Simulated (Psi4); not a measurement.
**CAM-B3LYP/cc-pVTZ (ints tolerance 1e-10, sweep point 5) run of GeO (SMILES [O]=[Ge])**

What is the vertical singlet–triplet gap of GeO at CAM-B3LYP/cc-pVTZ (ints tolerance 1e-10, sweep point 5)? 

The calculation is run with Psi4 1.11.

4 further runs of the same task are left out: 4 set aside as unsound or not needed.

**Experimental background.**

Germanium monoxide is a closed-shell diatomic with ten valence electrons, isovalent with CO and SiO, and it has a short, strong and polar multiple bond.

The equilibrium Ge–O distance in the X ¹Σ⁺ ground state, compiled from spectroscopy, is 1.625 Å [2]. Two other reference works give 1.651 Å [3] and 1.650 Å [4] for the gaseous molecule. These are old values, too long by about 0.03 Å, and the shorter distance is the one to set beside a computed equilibrium geometry.

The harmonic wavenumber ωₑ of the ground state is 986.49 cm⁻¹, also a compiled spectroscopic value [2]. The observed stretching fundamental of ⁷⁴Ge¹⁶O in an inert gas matrix is 973 cm⁻¹ [5]. The two are different quantities: anharmonicity lowers the fundamental by roughly 9 cm⁻¹, and the matrix can shift it further. A harmonic calculation therefore belongs beside ωₑ.

For the strength of the bond, reference works give 669 kJ/mol [6] and, in an older compilation, a dissociation energy of 6.89 eV [7]; on a common scale they differ by about 4 kJ/mol. Both are somewhat higher than the later accepted value of roughly 660 kJ/mol. The polarity of the bond appears in a total dipole moment of 3.282 D for the gaseous molecule [1].

The compiled standard entropy of the gas, 219.91 J/(mol K) [8], is an old value, lower than later tables by about 4 J/(mol K).

Sources

[1] a printed reference work, on electric dipole moments of small molecules
[2] a printed reference work, on spectroscopic constants of ground-state diatomic molecules
[3] a printed reference work, on bond energies and lengths of gaseous monoxides
[4] a printed reference work, on bond properties of heteronuclear diatomic molecules
[5] a printed reference work, on vibrational frequencies of diatomic molecules and radicals
[6] a printed reference work, on melting points, boiling points and bond dissociation energies
[7] a printed reference work, on electron affinities and diatomic molecule dissociation energies
[8] a printed reference work, on germanium electrode potentials and thermodynamic data

The runs below aren't set against these values.

**1. The system as given**

GeO has 2 atoms, charge 0, and is taken as a singlet. As SMILES, `[O]=[Ge]`. Geometry: a GFN2-xTB relaxation, a rough one for these elements and not checked as a minimum.

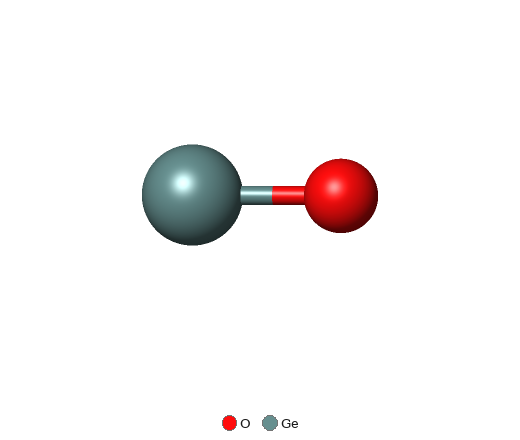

Viewed from a chosen angle; oxygen red, germanium teal.

**2. The energy at CAM-B3LYP/cc-pVTZ (ints tolerance 1e-10, sweep point 5)**

job.in reads:

```
memory 1.6 GB

molecule {
  O      0.00000000     0.00000000     0.00000000
  Ge     0.00000000     0.00000000     2.97913434
  units au
  symmetry c1
}

set globals {
  basis cc-pVTZ
  puream true
  scf_type direct
  dft_radial_points 99
  dft_spherical_points 590
  ints_tolerance 1e-10
  maxiter 60
}

e_tot, wfn = energy("cam-b3lyp", return_wfn=True)
```

Command:

```sh
$ psi4 -n 1 job.in job.out
```

job.out, cut to the lines that bear on the results:

```text
[...]
  Running in c1 symmetry.
[...]
  Nuclear repulsion =   85.931002359564630
[...]
  Multiplicity = 1
[...]
  Nalpha       = 20
  Nbeta        = 20
[...]
    Number of basis functions: 73
[...]
   @DF-RKS iter   1: -2151.49716487384330   -2.90916e+00   2.61492e-02 ADIIS/DIIS
[...]
   @RKS iter  10: -2152.39423921454363   -5.19472e-08   6.38253e-07 DIIS
[...]
    Orbital Energies [Eh]
    ---------------------
    Doubly Occupied:
       1A   -398.832780     2A    -49.870986     3A    -44.394267
       4A    -44.394267     5A    -44.389836     6A    -19.184798
       7A     -6.312285     8A     -4.487535     9A     -4.487535
      10A     -4.476508    11A     -1.318356    12A     -1.312641
      13A     -1.312641    14A     -1.304651    15A     -1.304651
      16A     -0.998186    17A     -0.524587    18A     -0.386215
      19A     -0.386215    20A     -0.362934
[...]
  @RKS Final Energy: -2152.39423921454363
   => Energetics <=
    Nuclear Repulsion Energy =             85.9310023595646300
    One-Electron Energy =               -3169.5099952125838172
    Two-Electron Energy =                 999.3616560251184637
    DFT Exchange-Correlation Energy =     -68.1769023866427375
    Empirical Dispersion Energy =           0.0000000000000000
    VV10 Nonlocal Energy =                  0.0000000000000000
    Total Energy =                      -2152.3942392145436315
[...]
 Multipole Moments:
 ------------------------------------------------------------------------------------
     Multipole            Electronic (a.u.)      Nuclear  (a.u.)        Total (a.u.)
 ------------------------------------------------------------------------------------
 L = 1.  Multiply by 2.5417464519 to convert [e a0] to [Debye]
 Dipole X            :         -0.0000000            0.0000000           -0.0000000
 Dipole Y            :          0.0000000            0.0000000            0.0000000
 Dipole Z            :          3.8777028           -2.6350897            1.2426131
 Magnitude           :                                                    1.2426131
[...]
```

Run time: 30 s. Hardware: 1 thread of Intel Xeon 6975P-C (Granite Rapids), shared host; peak memory 0.86 GiB.

**3. The triplet, same level**

input.inp reads:

```
memory 1600 mb

molecule system {
  0 3
  O      0.00000000     0.00000000     0.00000000
  Ge     0.00000000     0.00000000     2.97913434
  units bohr
  symmetry c1
}

set globals {
  reference uks
  puream true
  scf_type direct
  dft_radial_points 99
  dft_spherical_points 590
  ints_tolerance 1e-10
  maxiter 100
}

result, w = energy('cam-b3lyp/cc-pVTZ', return_wfn=True)
print_variables()
```

Command:

```sh
$ psi4 input.inp input.out -n 1
```

input.out, cut to the lines that bear on the results:

```text
[...]
  Running in c1 symmetry.
[...]
  Nuclear repulsion =   85.931002359564630
[...]
  Multiplicity = 3
[...]
  Nalpha       = 21
  Nbeta        = 19
[...]
    Number of basis functions: 73
[...]
   @DF-UKS iter   1: -2151.31930954684412   -2.73131e+00   2.63180e-02 ADIIS/DIIS
[...]
   @UKS iter  12: -2152.24399625854812   -4.43015e-08   4.99305e-07 DIIS
[...]
   @S^2 Observed:                2.009910474E+00
[...]
    Orbital Energies [Eh]
    ---------------------
    Alpha Occupied:
       1A   -398.853928     2A    -49.890681     3A    -44.414312
       4A    -44.412434     5A    -44.412250     6A    -19.239517
       7A     -6.333212     8A     -4.508834     9A     -4.505941
      10A     -4.500445    11A     -1.350824    12A     -1.332484
      13A     -1.327106    14A     -1.326405    15A     -1.325485
      16A     -1.058796    17A     -0.587818    18A     -0.443860
      19A     -0.433874    20A     -0.431518    21A     -0.210970
    Alpha Virtual:
      22A     -0.050331    23A      0.064845    24A      0.159120
      25A      0.216987    26A      0.218867    27A      0.264133
[...]
  @UKS Final Energy: -2152.24399625854812
   => Energetics <=
    Nuclear Repulsion Energy =             85.9310023595646300
    One-Electron Energy =               -3168.4291111985903626
    Two-Electron Energy =                 998.4195758920873232
    DFT Exchange-Correlation Energy =     -68.1654633116095567
    Empirical Dispersion Energy =           0.0000000000000000
    VV10 Nonlocal Energy =                  0.0000000000000000
    Total Energy =                      -2152.2439962585481226
[...]
 Multipole Moments:
 ------------------------------------------------------------------------------------
     Multipole            Electronic (a.u.)      Nuclear  (a.u.)        Total (a.u.)
 ------------------------------------------------------------------------------------
 L = 1.  Multiply by 2.5417464519 to convert [e a0] to [Debye]
 Dipole X            :          0.0000000            0.0000000            0.0000000
 Dipole Y            :         -0.0000000            0.0000000           -0.0000000
 Dipole Z            :          3.5245733           -2.6350897            0.8894836
 Magnitude           :                                                    0.8894836
[...]
```

It took 36 s on 1 thread of Intel Xeon 6975P-C (Granite Rapids), shared host; peak memory 0.86 GiB.

**4. Outcome**

At CAM-B3LYP/cc-pVTZ (ints tolerance 1e-10, sweep point 5):

| quantity | value |
| --- | --- |
| singlet: total energy | -2152.39424 Eh |
| singlet: dipole moment | 3.16 D |
| singlet: HOMO energy | -9.88 eV |
| singlet: LUMO energy | -0.84 eV |
| singlet: HOMO–LUMO gap | 9.04 eV |
| triplet: total energy | -2152.24400 Eh |
| triplet: dipole moment | 2.26 D |
| triplet: HOMO energy (highest over α and β) | -5.74 eV |
| triplet: LUMO energy (lowest over α and β) | -4.90 eV |
| triplet: ⟨S²⟩ | 2.010 |
| vertical energy of the triplet above the singlet | 4.088 eV |

**Reading.** At this shape the triplet lies 4.09 eV (94 kcal/mol) above the singlet.
